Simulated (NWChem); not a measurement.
# One shape, several levels: C2H7N (dimethylamine)

Wanted: a comparison of 6 runs (HF/STO-3G, HF/cc-pVDZ, B3LYP/6-311+G**, B3LYP/6-31G*, BP86/def2-SVP, SVWN5/cc-pVDZ) of C2H7N (dimethylamine). 

The results are computed with NWChem 7.3.0.

1 further run of the same task is left out (set aside as unsound or not needed).

**Experimental background.**

Dimethylamine, (CH₃)₂NH: gas-phase measurements

Q: What are the shape and polarity of the free molecule?
A: A reference work gives a C–N bond length of 1.455 Å and a C–N–C angle of 111.5° [4]. The compiled total dipole moment is 1.03 D [3].

Q: How high is the barrier to inversion at nitrogen?
A: Microwave spectroscopy gives 4.4 ± 1.1 kcal/mol [2]. The uncertainty is a quarter of the barrier, so the value tests a calculation only coarsely.

Q: What are the thermochemical values of the gas?
A: At 298.15 K the compiled enthalpy of formation from the elements is −4.41 kcal/mol, and the standard entropy is 65.24 cal/(mol K) [1].

Q: How strongly are the N–H hydrogen and an added proton bound?
A: The compiled N–H bond dissociation enthalpy is 382.8 ± 8.4 kJ/mol at 298 K [6]. This is an older value, and later work puts it about 13 kJ/mol higher. The compiled proton affinity, for protonation at nitrogen, is 922.6 kJ/mol [7]; it rests on an older scale, and the modern evaluated value is about 7 kJ/mol higher. Zero-point energy lowers both quantities relative to purely electronic energy differences, by roughly 30 to 40 kJ/mol.

Q: What is known of the dimer?
A: In photoionization of neutral clusters, the protonated monomer appears from the dimer at 8.1 eV [5]. This is an ion-yield threshold, not the ionization energy of the single molecule.

Sources

[1] a printed reference work, on physical properties and handling of methylamines
[2] a printed reference work, on pyramidal nitrogen inversion barriers and tunneling splittings
[3] a printed reference work, on electric dipole moments of carbon-containing molecules
[4] a printed reference work, on structures of covalent nitrogen compounds and metal amides
[5] a printed reference work, on photoionization of ammonia and alkylamine clusters
[6] a printed reference work, on bond dissociation energies of polyatomic molecules
[7] a printed reference work, on basicity and complexation of saturated heterocycles

This is context; the session makes no direct comparison.

## Step 1: The system as given

C2H7N: 10 atoms, total charge 0, spin state singlet. As SMILES, `CNC`. The shape is that of a PBE0-D4/def2-TZVP optimisation.

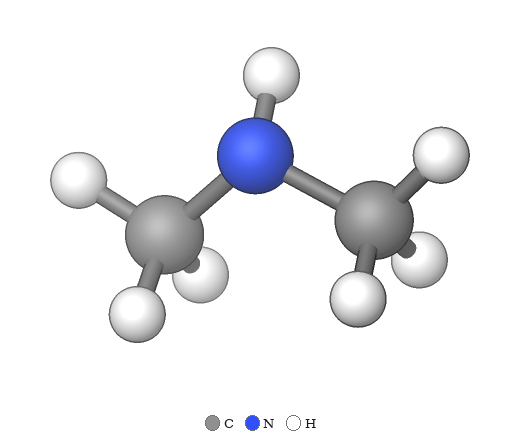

Viewed from a chosen angle; carbon grey, nitrogen blue, hydrogen white.

## Step 2: Energy and gradient at HF/STO-3G (run 1)

m1.nw

```
start m1
memory stack 880 mb heap 220 mb global 1100 mb

geometry units angstrom noautosym nocenter noautoz
  C       -0.856700       0.407300      -0.748800
  N       -0.459900      -0.174400       0.512500
  C        0.945800      -0.503900       0.558500
  H       -1.910600       0.690500      -0.714000
  H       -0.740700      -0.334800      -1.544500
  H       -0.268400       1.295100      -1.038900
  H       -0.689100       0.456900       1.268600
  H        1.158300      -1.294800      -0.167100
  H        1.207400      -0.885700       1.547500
  H        1.613700       0.343700       0.326200
end

basis "ao basis" spherical bse
  * library STO-3G
end

scf
  nopen 0
  rhf
  thresh 1e-08
  maxiter 80
  noprint "final vectors analysis"
end

task scf gradient
```

Launch:

```bash
nwchem m1.nw > m1.out
```

The log of the run:

```text
[...]
  functions       =    22
[...]
  wavefunction    = RHF
[...]
         Total SCF energy =   -132.609062203959
      One-electron energy =   -346.615524806900
      Two-electron energy =    129.486397304017
 Nuclear repulsion energy =     84.520065298924
        Time for solution =      0.5s
[...]
                         RHF ENERGY GRADIENTS
    atom               coordinates                        gradient
                 x          y          z           x          y          z
   1 C      -1.618928   0.769685  -1.415027    0.007332  -0.015183   0.032130
   2 N      -0.869085  -0.329568   0.968485    0.017007   0.020021  -0.009488
   3 C       1.787303  -0.952233   1.055412   -0.035699   0.006544   0.000806
   4 H      -3.610510   1.304856  -1.349264   -0.002655   0.000024  -0.000928
   5 H      -1.399720  -0.632680  -2.918682   -0.000102  -0.002548  -0.002839
   6 H      -0.507202   2.447384  -1.963236    0.004449   0.005292  -0.002844
   7 H      -1.302210   0.863416   2.397306    0.002908  -0.014380  -0.014023
   8 H       2.188870  -2.446817  -0.315773    0.000865  -0.003015  -0.002084
   9 H       2.281655  -1.673730   2.924351    0.001117  -0.001899   0.001867
  10 H       3.049451   0.649499   0.616429    0.004780   0.005144  -0.002597
[...]
```

It took 1.4 s on 1 thread of Intel Xeon 6975P-C (Granite Rapids), shared host; peak memory 0.096 GiB.

## Step 3: Energy and gradient at HF/cc-pVDZ (run 2)

c2h7n.nw

```
start c2h7n
title "C2H7N gradient"
memory 2200 mb
geometry units angstroms noautosym nocenter noautoz
   C     -0.856700     0.407300    -0.748800
   N     -0.459900    -0.174400     0.512500
   C      0.945800    -0.503900     0.558500
   H     -1.910600     0.690500    -0.714000
   H     -0.740700    -0.334800    -1.544500
   H     -0.268400     1.295100    -1.038900
   H     -0.689100     0.456900     1.268600
   H      1.158300    -1.294800    -0.167100
   H      1.207400    -0.885700     1.547500
   H      1.613700     0.343700     0.326200
end
basis spherical bse
   * library cc-pVDZ
end
scf
   thresh 1e-08
   maxiter 80
end
task scf gradient
```

Launch:

```bash
nwchem c2h7n.nw > c2h7n.out
```

The log of the run:

```text
[...]
  functions       =    77
[...]
  wavefunction    = RHF
[...]
         Total SCF energy =   -134.251363032836
      One-electron energy =   -347.985633679295
      Two-electron energy =    129.214205347536
 Nuclear repulsion energy =     84.520065298924
        Time for solution =      9.8s
[...]
                         RHF ENERGY GRADIENTS
    atom               coordinates                        gradient
                 x          y          z           x          y          z
   1 C      -1.618928   0.769685  -1.415027    0.000497  -0.001053   0.001919
   2 N      -0.869085  -0.329568   0.968485    0.001454  -0.003408  -0.004378
   3 C       1.787303  -0.952233   1.055412   -0.002238   0.000311  -0.000151
   4 H      -3.610510   1.304856  -1.349264   -0.000481   0.000047   0.000012
   5 H      -1.399720  -0.632680  -2.918682    0.000305  -0.000720  -0.000497
   6 H      -0.507202   2.447384  -1.963236    0.001284   0.001191  -0.000882
   7 H      -1.302210   0.863416   2.397306   -0.002102   0.003186   0.005128
   8 H       2.188870  -2.446817  -0.315773   -0.000051  -0.000524  -0.000715
   9 H       2.281655  -1.673730   2.924351    0.000091  -0.000256   0.000474
  10 H       3.049451   0.649499   0.616429    0.001241   0.001228  -0.000910
[...]
```

Wall time 13 s (1 thread of Intel Xeon 6975P-C (Granite Rapids), shared host); peak memory 0.099 GiB.

Runs 3 to 5 aren't shown in full; the table further down has their settings and results.

## Step 4: Energy and gradient at SVWN5/cc-pVDZ (run 6)

nw.nw

```
start nw
memory 2200 mb

geometry noautosym nocenter noautoz
   C     -0.856700     0.407300    -0.748800
   N     -0.459900    -0.174400     0.512500
   C      0.945800    -0.503900     0.558500
   H     -1.910600     0.690500    -0.714000
   H     -0.740700    -0.334800    -1.544500
   H     -0.268400     1.295100    -1.038900
   H     -0.689100     0.456900     1.268600
   H      1.158300    -1.294800    -0.167100
   H      1.207400    -0.885700     1.547500
   H      1.613700     0.343700     0.326200
end

basis "ao basis" spherical bse
   * library cc-pVDZ
end

dft
   xc slater vwn_5
   grid xfine
   convergence energy 1e-08
   maxiter 100
   mulliken
end

task dft gradient
```

Launch:

```bash
nwchem nw.nw > nw.out
```

The log of the run:

```text
[...]
          Wavefunction type:  closed shell.
          No. of atoms     :    10
          No. of electrons :    26
[...]
          Charge           :     0
          Spin multiplicity:     1
[...]
          AO basis - number of functions:    77
[...]
              XC Information
              --------------
                        Slater Exchange Functional  1.000 local
                      VWN V Correlation Functional  1.000 local
[...]
 d= 0,ls=0.0,diis     1   -133.8967129093 -2.18D+02  9.47D-03  4.61D-01     1.8
[...]
 d= 0,ls=0.0,diis     8   -133.9292994112 -2.27D-09  3.54D-06  1.03D-07    10.7
         Total DFT energy =     -133.929299411249
      One electron energy =     -348.285188371368
           Coulomb energy =      148.963646729672
    Exchange-Corr. energy =      -19.127823068476
 Nuclear repulsion energy =       84.520065298924
[...]
      Total Density - Mulliken Population Analysis
     ---------------------------------------------
    Atom       Charge   Shell Charges
 -----------   ------   -------------------------------------------------------
    1 C    6     6.11   2.02  0.65  0.37  2.14  0.85  0.07
    2 N    7     7.19   2.02  0.73  0.68  2.45  1.29  0.03
    3 C    6     6.11   2.02  0.65  0.37  2.14  0.85  0.07
    4 H    1     0.94   0.72  0.20  0.03
    5 H    1     0.93   0.71  0.20  0.03
    6 H    1     0.97   0.71  0.23  0.03
    7 H    1     0.90   0.72  0.13  0.05
    8 H    1     0.93   0.71  0.20  0.03
    9 H    1     0.94   0.72  0.20  0.03
   10 H    1     0.97   0.71  0.23  0.03
[...]
  wavefunction    = closed shell
                         DFT ENERGY GRADIENTS
    atom               coordinates                        gradient
                 x          y          z           x          y          z
   1 C      -1.618928   0.769685  -1.415027   -0.006102   0.006546  -0.018037
   2 N      -0.869085  -0.329568   0.968485   -0.004262   0.010878   0.013462
   3 C       1.787303  -0.952233   1.055412    0.019131  -0.006230   0.000186
   4 H      -3.610510   1.304856  -1.349264    0.011953  -0.003140   0.000145
   5 H      -1.399720  -0.632680  -2.918682   -0.001423   0.008380   0.009576
   6 H      -0.507202   2.447384  -1.963236   -0.007118  -0.010794   0.004745
   7 H      -1.302210   0.863416   2.397306    0.003159  -0.009583  -0.011028
   8 H       2.188870  -2.446817  -0.315773   -0.002876   0.009134   0.008559
   9 H       2.281655  -1.673730   2.924351   -0.003349   0.004582  -0.010908
  10 H       3.049451   0.649499   0.616429   -0.009112  -0.009773   0.003300
[...]
```

Run time: 15 s. Hardware: 1 thread of Intel Xeon 6975P-C (Granite Rapids), shared host; peak memory 0.14 GiB.

## Step 5: All runs side by side

```csv
run,level,iteration cap,module,energy (Eh),dipole moment (D),largest force (eV/Å),wall time
1,HF/STO-3G,80,scf,-132.609062,1.19,1.867,1.4 s
2,HF/cc-pVDZ,80,scf,-134.251363,0.99,0.329,13 s
3,B3LYP/6-311+G**,100,dft,-135.209314,–,0.402,20 s
4,B3LYP/6-31G* (spherical functions),100,dft,-135.160124,0.98,0.384,20 s
5,BP86/def2-SVP,100,dft,-135.056439,0.88,0.695,28 s
6,SVWN5/cc-pVDZ,100,dft,-133.929299,0.81,1.035,15 s
```

## Step 6: Summary of results

| quantity | value |
| --- | --- |
| run 6: total energy | -133.92930 Eh |
| run 6: dipole moment | 0.81 D |
| run 6: HOMO energy | -4.63 eV |
| run 6: LUMO energy | 0.93 eV |
| run 6: HOMO–LUMO gap | 5.56 eV |
| run 6: largest force on an atom | 1.035 eV/Å |

**Reading.** Over runs 1, 2, 4, 5, 6 the dipole moment (its size) runs from 0.81 D (SVWN5/cc-pVDZ) to 1.19 D (HF/STO-3G). The two ends differ in method and basis. Over runs 2, 4, 6 the HOMO–LUMO gap runs from 5.56 eV (SVWN5/cc-pVDZ) to 14.86 eV (HF/cc-pVDZ). Exact exchange widens orbital gaps. Totals of different functionals can't be ranked against each other. In run 1 the basis is minimal, so the values are rough. All runs together took 98 s, the longest 28 s.
